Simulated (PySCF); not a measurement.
# H2Si (SMILES [H][Si][H]) at 4 levels

Aim: a comparison of 4 runs (RPA/def2-SVP, MP2/def2-SVP, CCSDT(Q)/def2-SVP, CCSDT/def2-SVP) of H2Si. Input form: a Python script.

The calculation is run with PySCF 2.14.0.

**Experimental background.**

Silylene is a bent molecule with a singlet ground state, in which silicon keeps a lone pair of largely s character and binds the two hydrogens mainly through its p orbitals, so that the H–Si–H angle lies close to a right angle. Reference works give this angle as 92.5° [1] and, for the effective r₀ structure, 92.1° [4]; the Si–H bond length is given as 0.1516 nm [1].

The compiled rotational constants of the ground vibrational level are A₀ = 8.096 cm⁻¹, B₀ = 7.021 cm⁻¹ and C₀ = 3.700 cm⁻¹ [4]. Zero-point motion lowers them slightly, by roughly 2% or less, from the constants of the static equilibrium geometry.

The lone pair also governs the lowest singlet excitation, Ã ¹B₁ ← X̃¹A₁, which promotes one of its electrons into the empty out-of-plane p orbital. Laser-induced fluorescence in silane or disilane plasmas uses excitation at 580 nm [5]. This wavelength pumps a single vibronic band, and is neither an absorption maximum nor a vertical excitation energy.

For the energy of forming the molecule from the elements, a reference work gives an enthalpy of 273 ± 2 kJ/mol for the singlet at 298 K [3]. Older compiled values are lower: kinetic work is quoted at 243, 248, 254 ± 5 and 256 ± 5 kJ/mol [1], and another compilation gives 245.2 ± 15 kJ/mol at 298 K [2]. Later work supports a value near 273 kJ/mol, which is therefore the one to set beside a calculation. The comparison requires the singlet state, since the triplet lies well above it. As compiled figures, these values suit a general check of structure and energetics better than a fine test of method.

Sources

[1] a printed reference work, on structures and heats of formation of silylenes
[2] a printed reference work, on heats of formation of free radicals
[3] a printed reference work, on enthalpies of formation of free radicals
[4] a printed reference work, on rotational constants and geometry of small molecules
[5] a printed reference work, on laser-induced fluorescence detection of plasma species

This is context; the session makes no direct comparison.

### 1 The molecule

The species is H2Si (3 atoms), typed as a singlet with charge 0. As SMILES, `[H][Si][H]`. The shape comes from GFN2-xTB, which is rough for such elements, and wasn't checked as a minimum.

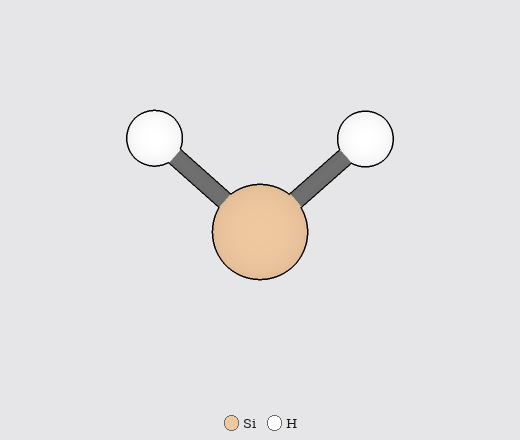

The structure, seen from a chosen angle (silicon light orange, hydrogen white).

### 2 The energy at RPA/def2-SVP (run 1)

File input.py:

```python
# SiH2
from pyscf import gto
from pyscf.gw.rpa import RPA

mol = gto.Mole()
mol.atom = '''
Si     0.009864    -0.015420    -1.239093
H      2.098031    -0.037813     0.637612
H     -2.107895     0.053234     0.601481
'''
mol.max_memory = 1860
mol.basis = 'def2-svp'
mol.unit = 'bohr'
mol.verbose = 4
mol.spin = 0
mol.build()

mf = mol.RHF()
mf.conv_tol = 1e-10
mf.kernel()
if not mf.converged:
    mf = mf.newton().run(mf.mo_coeff, mf.mo_occ)

rpa = RPA(mf, frozen=5)
rpa.kernel()
e_exx = mf.e_tot
e_final = e_exx + rpa.e_corr
print('E = %.10f Eh' % e_final)
```

Started as:

```console
OMP_NUM_THREADS=1 python input.py
```

Log:

```text
PySCF version 2.14.0

[INPUT] num. atoms = 3
[INPUT] num. electrons = 16
[INPUT] charge = 0
[INPUT] spin (= nelec alpha-beta = 2S) = 0
[INPUT] symmetry False subgroup None
[INPUT] Mole.unit = bohr
[INPUT] Symbol           X                Y                Z      unit          X                Y                Z       unit  Magmom
[INPUT]  1 Si     0.005219804009  -0.008159912592  -0.655699777810 AA    0.009864000000  -0.015420000000  -1.239093000000 Bohr   0.0
[INPUT]  2 H      1.110230193004  -0.020009777877   0.337409739809 AA    2.098031000000  -0.037813000000   0.637612000000 Bohr   0.0
[INPUT]  3 H     -1.115449997012   0.028170219646   0.318290038001 AA   -2.107895000000   0.053234000000   0.601481000000 Bohr   0.0

nuclear repulsion = 10.2121898430735
number of shells = 14
number of NR pGTOs = 50
number of NR cGTOs = 28
basis = def2-svp
ecp = {}

******** <class 'pyscf.scf.hf.RHF'> ********
method = RHF
initial guess = minao
damping factor = 0
level_shift factor = 0
DIIS = <class 'pyscf.scf.diis.CDIIS'>
diis_start_cycle = 1
diis_space = 8
diis_damp = 0
SCF conv_tol = 1e-10
SCF conv_tol_grad = None
SCF max_cycles = 50
direct_scf = True
direct_scf_tol = 1e-13
Set gradient conv threshold to 1e-05
Initial guess from minao.
init E= -289.608522846417
  HOMO = -0.200695524563132  LUMO = -0.0702977605430939  gap/eV = 3.54830
cycle= 1 E= -289.914056185073  delta_E= -0.306  |g|= 0.141  |ddm|= 1.48
  HOMO = -0.341483063295061  LUMO = -0.00213743078279993  gap/eV = 9.23407
cycle= 2 E= -289.923774530994  delta_E= -0.00972  |g|= 0.0304  |ddm|= 0.277
  HOMO = -0.327324286987457  LUMO = 0.0154437486119416  gap/eV = 9.32719
cycle= 3 E= -289.924375766928  delta_E= -0.000601  |g|= 0.00741  |ddm|= 0.0868
  HOMO = -0.329251596502672  LUMO = 0.0137026825585291  gap/eV = 9.33226
cycle= 4 E= -289.924422003978  delta_E= -4.62e-05  |g|= 0.00129  |ddm|= 0.0288
  HOMO = -0.329452084639267  LUMO = 0.0134015355058597  gap/eV = 9.32952
cycle= 5 E= -289.924423959696  delta_E= -1.96e-06  |g|= 0.000252  |ddm|= 0.00691
  HOMO = -0.329438773882691  LUMO = 0.0134148113044081  gap/eV = 9.32952
cycle= 6 E= -289.924424035906  delta_E= -7.62e-08  |g|= 2.5e-05  |ddm|= 0.00144
  HOMO = -0.32943657217819  LUMO = 0.0134152051471927  gap/eV = 9.32947
cycle= 7 E= -289.924424036426  delta_E= -5.19e-10  |g|= 3.17e-06  |ddm|= 9.07e-05
  HOMO = -0.329436501758783  LUMO = 0.0134152403638246  gap/eV = 9.32947
cycle= 8 E= -289.924424036437  delta_E= -1.09e-11  |g|= 5.44e-07  |ddm|= 1.83e-05
  HOMO = -0.329436425847426  LUMO = 0.0134152904445597  gap/eV = 9.32947
Extra cycle  E= -289.924424036437  delta_E= -3.98e-13  |g|= 2.11e-07  |ddm|= 3.13e-06
converged SCF energy = -289.924424036437

******** <class 'pyscf.gw.rpa.RPA'> ********
method = RPA
nocc = 3  nmo = 23
frozen orbitals = 5
mem_avail = 1733.19  mem_blk = 0.01  auxlen = 90

******** <class 'pyscf.df.df.DF'> ********
auxbasis = auxmol.basis = {'H': 'def2-svp-ri', 'Si': 'def2-svp-ri'}
Lowest orbital energy difference:  3.4285e-01
E(RPA) = -289.810736889207  E_corr = -0.126821498191733  E_hf = -289.683915391015
E = -290.0512455346 Eh
```

It took 0.66 s on 1 thread of Intel Xeon Platinum 8488C (Sapphire Rapids), shared host; peak memory 0.12 GiB.

### 3 A single-point energy at MP2/def2-SVP (run 2)

File input.py:

```python
from pyscf import gto, scf, mp

mol = gto.Mole()
mol.atom = '''
Si       0.005220      -0.008160      -0.655700
H        1.110230      -0.020010       0.337410
H       -1.115450       0.028170       0.318290
'''
mol.verbose = 3
mol.spin = 0
mol.basis = 'def2-svp'
mol.max_memory = 1860
mol.build()

hf = scf.RHF(mol)
hf.conv_tol = 1e-10
hf.kernel()
if not hf.converged:
    hf = hf.newton().run(hf.mo_coeff, hf.mo_occ)

pt = mp.MP2(hf, frozen=5).run()
etot = pt.e_tot
print(f'total energy: {etot:.8f} hartree')
```

Started as:

```console
OMP_NUM_THREADS=1 python input.py
```

Log:

```text
converged SCF energy = -289.924424046595
E(RMP2) = -290.011029602533  E_corr = -0.0866055559380601
E(SCS-RMP2) = -290.020896954484  E_corr = -0.0964729078888459
total energy: -290.01102960 hartree
```

It took 0.62 s on 1 thread of Intel Xeon Platinum 8488C (Sapphire Rapids), shared host; peak memory 0.12 GiB.

### 4 The energy at CCSDT(Q)/def2-SVP (run 3)

File geometry.xyz:

```xyz
3

Si     0.005220    -0.008160    -0.655700
H      1.110230    -0.020010     0.337410
H     -1.115450     0.028170     0.318290
```

File job.py:

```python
from pyscf import gto, cc

system = gto.M(
    atom='geometry.xyz',
    max_memory=1860,
    verbose=3,
    basis='def2-svp',
)

hf = system.RHF()
hf.conv_tol = 1e-10
hf.kernel()
if not hf.converged:
    hf = hf.newton().run(hf.mo_coeff, hf.mo_occ)

mycc = cc.CCSDT(hf, frozen=5)
mycc.kernel()
e_bracket, e_q = mycc.ccsdt_q()
energy = mycc.e_tot + e_q
print('E = %.10f Eh' % energy)
```

Started as:

```console
OMP_NUM_THREADS=1 python job.py
```

Log:

```text
converged SCF energy = -289.924424046595
_make_eris_incore_RCCSDT

WARN: A large `blksize` is being used, which may cause large memory consumption
      for storing contraction intermediates. If memory is sufficient, consider using
      `pyscf.cc.rccsdt_highm.RCCSDT` instead.

WARN: A large `blksize_oovv` is being used, which may cause large memory consumption
      for storing contraction intermediates. If memory is sufficient, consider using
      `pyscf.cc.rccsdt_highm.RCCSDT` instead.

WARN: A large `blksize_oooo` is being used, which may cause large memory consumption
      for storing contraction intermediates. If memory is sufficient, consider using
      `pyscf.cc.rccsdt_highm.RCCSDT` instead.

RCCSDT converged
E(RCCSDT) = -290.0412406843625   E_corr = -0.1168166377672601
E_corr(same-spin) = -0.00979701659241716
E_corr(oppo-spin) = -0.107019621174843
_make_eris_incore_RCCSDT
E = -290.0413178130 Eh
```

Run time: 2.8 s. Hardware: 1 thread of Intel Xeon Platinum 8488C (Sapphire Rapids), shared host; peak memory 0.14 GiB.

### 5 A single-point energy at CCSDT/def2-SVP (run 4)

File input.py:

```python
from pyscf import gto, cc

mol = gto.M(
    atom=[
    ('Si', (0.005220, -0.008160, -0.655700)),
    ('H', (1.110230, -0.020010, 0.337410)),
    ('H', (-1.115450, 0.028170, 0.318290)),
],
    basis='def2-svp',
    charge=0,
    spin=0,
    max_memory=1860,
    verbose=3,
)

mf = mol.RHF()
mf.conv_tol = 1e-10
mf.kernel()
if not mf.converged:
    mf = mf.newton().run(mf.mo_coeff, mf.mo_occ)

mycc = cc.CCSDT(mf, frozen=5)
mycc.kernel()
e_tot = mycc.e_tot
print('Final energy', e_tot)
```

Started as:

```console
OMP_NUM_THREADS=1 python input.py
```

Log:

```text
converged SCF energy = -289.924424046595
_make_eris_incore_RCCSDT

WARN: A large `blksize` is being used, which may cause large memory consumption
      for storing contraction intermediates. If memory is sufficient, consider using
      `pyscf.cc.rccsdt_highm.RCCSDT` instead.

WARN: A large `blksize_oovv` is being used, which may cause large memory consumption
      for storing contraction intermediates. If memory is sufficient, consider using
      `pyscf.cc.rccsdt_highm.RCCSDT` instead.

WARN: A large `blksize_oooo` is being used, which may cause large memory consumption
      for storing contraction intermediates. If memory is sufficient, consider using
      `pyscf.cc.rccsdt_highm.RCCSDT` instead.

RCCSDT converged
E(RCCSDT) = -290.0412406843625   E_corr = -0.1168166377672601
E_corr(same-spin) = -0.00979701659241716
E_corr(oppo-spin) = -0.107019621174843
Final energy -290.0412406843625
```

Run time: 2.3 s. Hardware: 1 thread of Intel Xeon Platinum 8488C (Sapphire Rapids), shared host; peak memory 0.14 GiB.

### 6 The series

```
run              level  energy (Eh)  dipole moment (D) of the reference  HOMO energy (eV)  LUMO energy (eV)  wall time
  1       RPA/def2-SVP  -290.051246                                0.64             -8.96              0.37     0.66 s
  2       MP2/def2-SVP  -290.011030                                0.64             -8.96              0.37     0.62 s
  3  CCSDT(Q)/def2-SVP  -290.041318                                0.64             -8.96              0.37      2.8 s
  4     CCSDT/def2-SVP  -290.041241                                0.64             -8.96              0.37      2.3 s
```

### 7 What came out

```
                                          quantity          value
                               run 4: total energy  -290.04124 Eh
       run 4: dipole moment (Hartree–Fock density)         0.64 D
        run 4: HOMO energy (Hartree–Fock orbitals)       -8.96 eV
        run 4: LUMO energy (Hartree–Fock orbitals)        0.37 eV
      run 4: HOMO–LUMO gap (Hartree–Fock orbitals)        9.33 eV
run 4: correlation energy (5 core orbitals frozen)     -116.8 mEh
                              run 4: T1 diagnostic          0.013
```

**Reading.** All runs together took 6.4 s, the longest 2.8 s.
